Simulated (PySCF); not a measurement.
# HF/STO-3G run of NaF (SMILES [F][Na])

Aim: the vertical singlet–triplet gap of NaF at HF/STO-3G, from 2 runs. Input form: a Python script.

Program for the calculation: PySCF 2.14.0.

4 further runs of the same task are left out: 4 set aside as unsound or not needed. Runs told in other sessions of the task aren't counted.

**What is known from experiment.**

All values here are compiled ones from reference works and refer to the gas-phase monomer, not to the rock-salt crystal, where the Na–F distance is much longer, nor to the dimer Na₂F₂, which is also present in the vapour. They serve as general benchmarks rather than fine tests.

Structural measurements give the equilibrium Na–F distance, listed as 192.6 pm [2] and as 1.93 Å [1]; the second agrees with the first after rounding.

Vibrational spectroscopy gives a harmonic stretching wavenumber of 536 cm⁻¹ for the gas-phase molecule [7]. Another compilation has 536.1 cm⁻¹ and calls it the fundamental [2], but this too is most probably the harmonic constant. The distinction matters for a calculation, because anharmonicity places the fundamental of NaF below its harmonic wavenumber by roughly 7 cm⁻¹, far more than the last digit quoted.

Electrical measurements give the dipole moment, which is large, as expected for a strongly ionic molecule. The compiled magnitudes are 8.12 D [1] and 8.16 D [6], with a further entry of 27.22 × 10⁻³⁰ C m [2], which is equivalent to the higher of the two. The difference of 0.04 D, or about half a per cent, is probably not scatter: the lower value appears to refer to the equilibrium distance and the higher to the vibrational ground state.

Thermochemical data give the enthalpy of formation of the gas from the elements as −69.2 kcal/mol at 298.15 K [8]; this is an old compiled value. For the energy needed to break the bond, the tabulated figures are 113.9 kcal/mol [4], 114.5 kcal/mol [5] and 115 kcal/mol [3]. These three span 1.1 kcal/mol, or about one per cent of the bond energy.

Sources

[1] a printed reference work, on thermodynamic properties and molecular dipole moments tables
[2] a printed reference work, on ionic bonding in gas-phase alkali halide molecules
[3] a printed reference work, on lone pairs, electronegativity and diatomic bond energies
[4] a printed reference work, on bonding in heteronuclear diatomic molecules
[5] a printed reference work, on polar covalence and bond energies of gaseous halides
[6] a printed reference work, on bond lengths and dipole moments of small molecules
[7] a printed reference work, on vibrational frequencies versus valence and coordination number
[8] a printed reference work, on thermodynamic tables of gaseous halides and elements

This is context; the session makes no direct comparison.

## (1) The structure to begin with

NaF: 2 atoms, total charge 0, spin state singlet. SMILES: `[F][Na]`. The shape is that of a PBE0-D4/def2-TZVP optimisation.

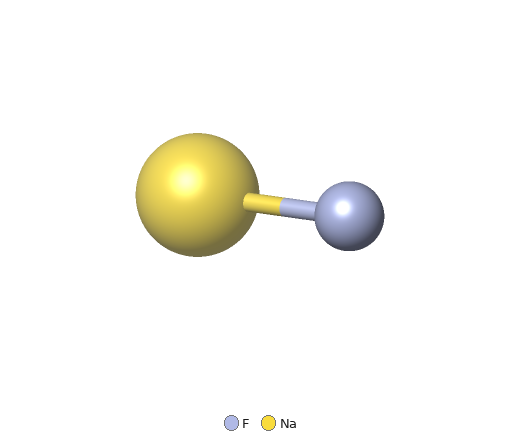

Viewed from a chosen angle; fluorine light blue, sodium yellow.

## (2) The energy at HF/STO-3G

job.py

```python
# [F][Na]
from pyscf import gto, scf

system = gto.Mole()
system.atom = '''
F     -1.519529     0.453723    -0.798220
Na     1.575276    -0.567485     0.805968
'''
system.verbose = 4
system.unit = 'bohr'
system.basis = 'sto-3g'
system.max_memory = 1860
system.build()

myscf = scf.RHF(system)
myscf.conv_tol = 1e-10
myscf.kernel()
if not myscf.converged:
    myscf = myscf.newton().run(myscf.mo_coeff, myscf.mo_occ)

etot = myscf.e_tot
print('Final energy', etot)
```

Launch:

```
$ OMP_NUM_THREADS=1 python job.py
```

Log:

```text
PySCF version 2.14.0

[INPUT] num. atoms = 2
[INPUT] num. electrons = 20
[INPUT] charge = 0
[INPUT] spin (= nelec alpha-beta = 2S) = 0
[INPUT] symmetry False subgroup None
[INPUT] Mole.unit = bohr
[INPUT] Symbol           X                Y                Z      unit          X                Y                Z       unit  Magmom
[INPUT]  1 F     -0.804100118132   0.240099871670  -0.422399833301 AA   -1.519529000000   0.453723000000  -0.798220000000 Bohr   0.0
[INPUT]  2 Na     0.833600160109  -0.300300129539   0.426499898331 AA    1.575276000000  -0.567485000000   0.805968000000 Bohr   0.0

nuclear repulsion = 27.2549419327959
number of shells = 8
number of NR pGTOs = 42
number of NR cGTOs = 14
basis = sto-3g
ecp = {}

******** <class 'pyscf.scf.hf.RHF'> ********
method = RHF
initial guess = minao
damping factor = 0
level_shift factor = 0
DIIS = <class 'pyscf.scf.diis.CDIIS'>
diis_start_cycle = 1
diis_space = 8
diis_damp = 0
SCF conv_tol = 1e-10
SCF conv_tol_grad = None
SCF max_cycles = 50
direct_scf = True
direct_scf_tol = 1e-13
Set gradient conv threshold to 1e-05
Initial guess from minao.
init E= -257.287066098538
  HOMO = -0.667899119279128  LUMO = 0.23251832810161  gap/eV = 24.50161
cycle= 1 E= -257.753826173942  delta_E= -0.467  |g|= 0.311  |ddm|= 1.05
  HOMO = 0.0417357391179995  LUMO = 0.408339214173144  gap/eV = 9.97579
cycle= 2 E= -257.815191063103  delta_E= -0.0614  |g|= 0.0702  |ddm|= 0.749
  HOMO = -0.0864236569910566  LUMO = 0.444529014228903  gap/eV = 14.44796
cycle= 3 E= -257.817042952023  delta_E= -0.00185  |g|= 0.0175  |ddm|= 0.0983
  HOMO = -0.100886332562323  LUMO = 0.44395904633626  gap/eV = 14.82600
cycle= 4 E= -257.817267350486  delta_E= -0.000224  |g|= 0.00556  |ddm|= 0.0428
  HOMO = -0.0999436895923675  LUMO = 0.444088021077339  gap/eV = 14.80386
cycle= 5 E= -257.817298921267  delta_E= -3.16e-05  |g|= 0.000463  |ddm|= 0.0211
  HOMO = -0.100261504607902  LUMO = 0.444183864228654  gap/eV = 14.81511
cycle= 6 E= -257.817299158863  delta_E= -2.38e-07  |g|= 0.000104  |ddm|= 0.00192
  HOMO = -0.100252361970065  LUMO = 0.444171967798734  gap/eV = 14.81454
cycle= 7 E= -257.817299164624  delta_E= -5.76e-09  |g|= 1.34e-05  |ddm|= 0.000243
  HOMO = -0.100265499123463  LUMO = 0.444175511841601  gap/eV = 14.81499
cycle= 8 E= -257.817299164776  delta_E= -1.53e-10  |g|= 1.89e-06  |ddm|= 5.01e-05
  HOMO = -0.100264912879165  LUMO = 0.444175131142533  gap/eV = 14.81497
cycle= 9 E= -257.817299164778  delta_E= -1.88e-12  |g|= 2.07e-07  |ddm|= 4.4e-06
  HOMO = -0.100264952493614  LUMO = 0.444175151162739  gap/eV = 14.81497
Extra cycle  E= -257.817299164778  delta_E= 2.84e-13  |g|= 6.15e-08  |ddm|= 5.01e-07
converged SCF energy = -257.817299164778
Final energy -257.8172991647778
```

It took 0.64 s on 1 thread of Arm Neoverse V1, shared host; peak memory 0.096 GiB.

## (3) The triplet, same level

input.py

```python
from pyscf import gto, scf

mol = gto.M(
    atom='''
F       -0.804100       0.240100      -0.422400
Na       0.833600      -0.300300       0.426500
''',
    spin=2,
    charge=0,
    max_memory=1860,
    verbose=3,
    basis='sto-3g',
)

calc0 = scf.UHF(mol)
calc0.conv_tol = 1e-10
calc0.kernel()
if not calc0.converged:
    calc0 = calc0.newton().run(calc0.mo_coeff, calc0.mo_occ)

energy = calc0.e_tot
print('E(%s) = %.9f' % ('HF', energy))
```

Launch:

```
$ OMP_NUM_THREADS=1 python input.py
```

Log:

```text
WARN: HOMO 0.232518337570873 >= LUMO -0.667899133734864

converged SCF energy = -257.636073891367  <S^2> = 2.00056  2S+1 = 3.0003733
E(HF) = -257.636073891
```

Wall time 0.64 s (1 thread of Arm Neoverse V1, shared host); peak memory 0.096 GiB.

## (4) Outcome

At HF/STO-3G:

```
                                        quantity          value
                           singlet: total energy  -257.81730 Eh
                          singlet: dipole moment         6.87 D
                            singlet: HOMO energy       -2.73 eV
                            singlet: LUMO energy       12.09 eV
                          singlet: HOMO–LUMO gap       14.81 eV
                           triplet: total energy  -257.63607 Eh
                          triplet: dipole moment         1.48 D
                                   triplet: ⟨S²⟩          2.001
vertical energy of the triplet above the singlet       4.931 eV
```

At this shape the triplet lies 4.93 eV (476 kJ/mol) above the singlet. In a minimal basis such a difference can be off by several eV, whatever the method.
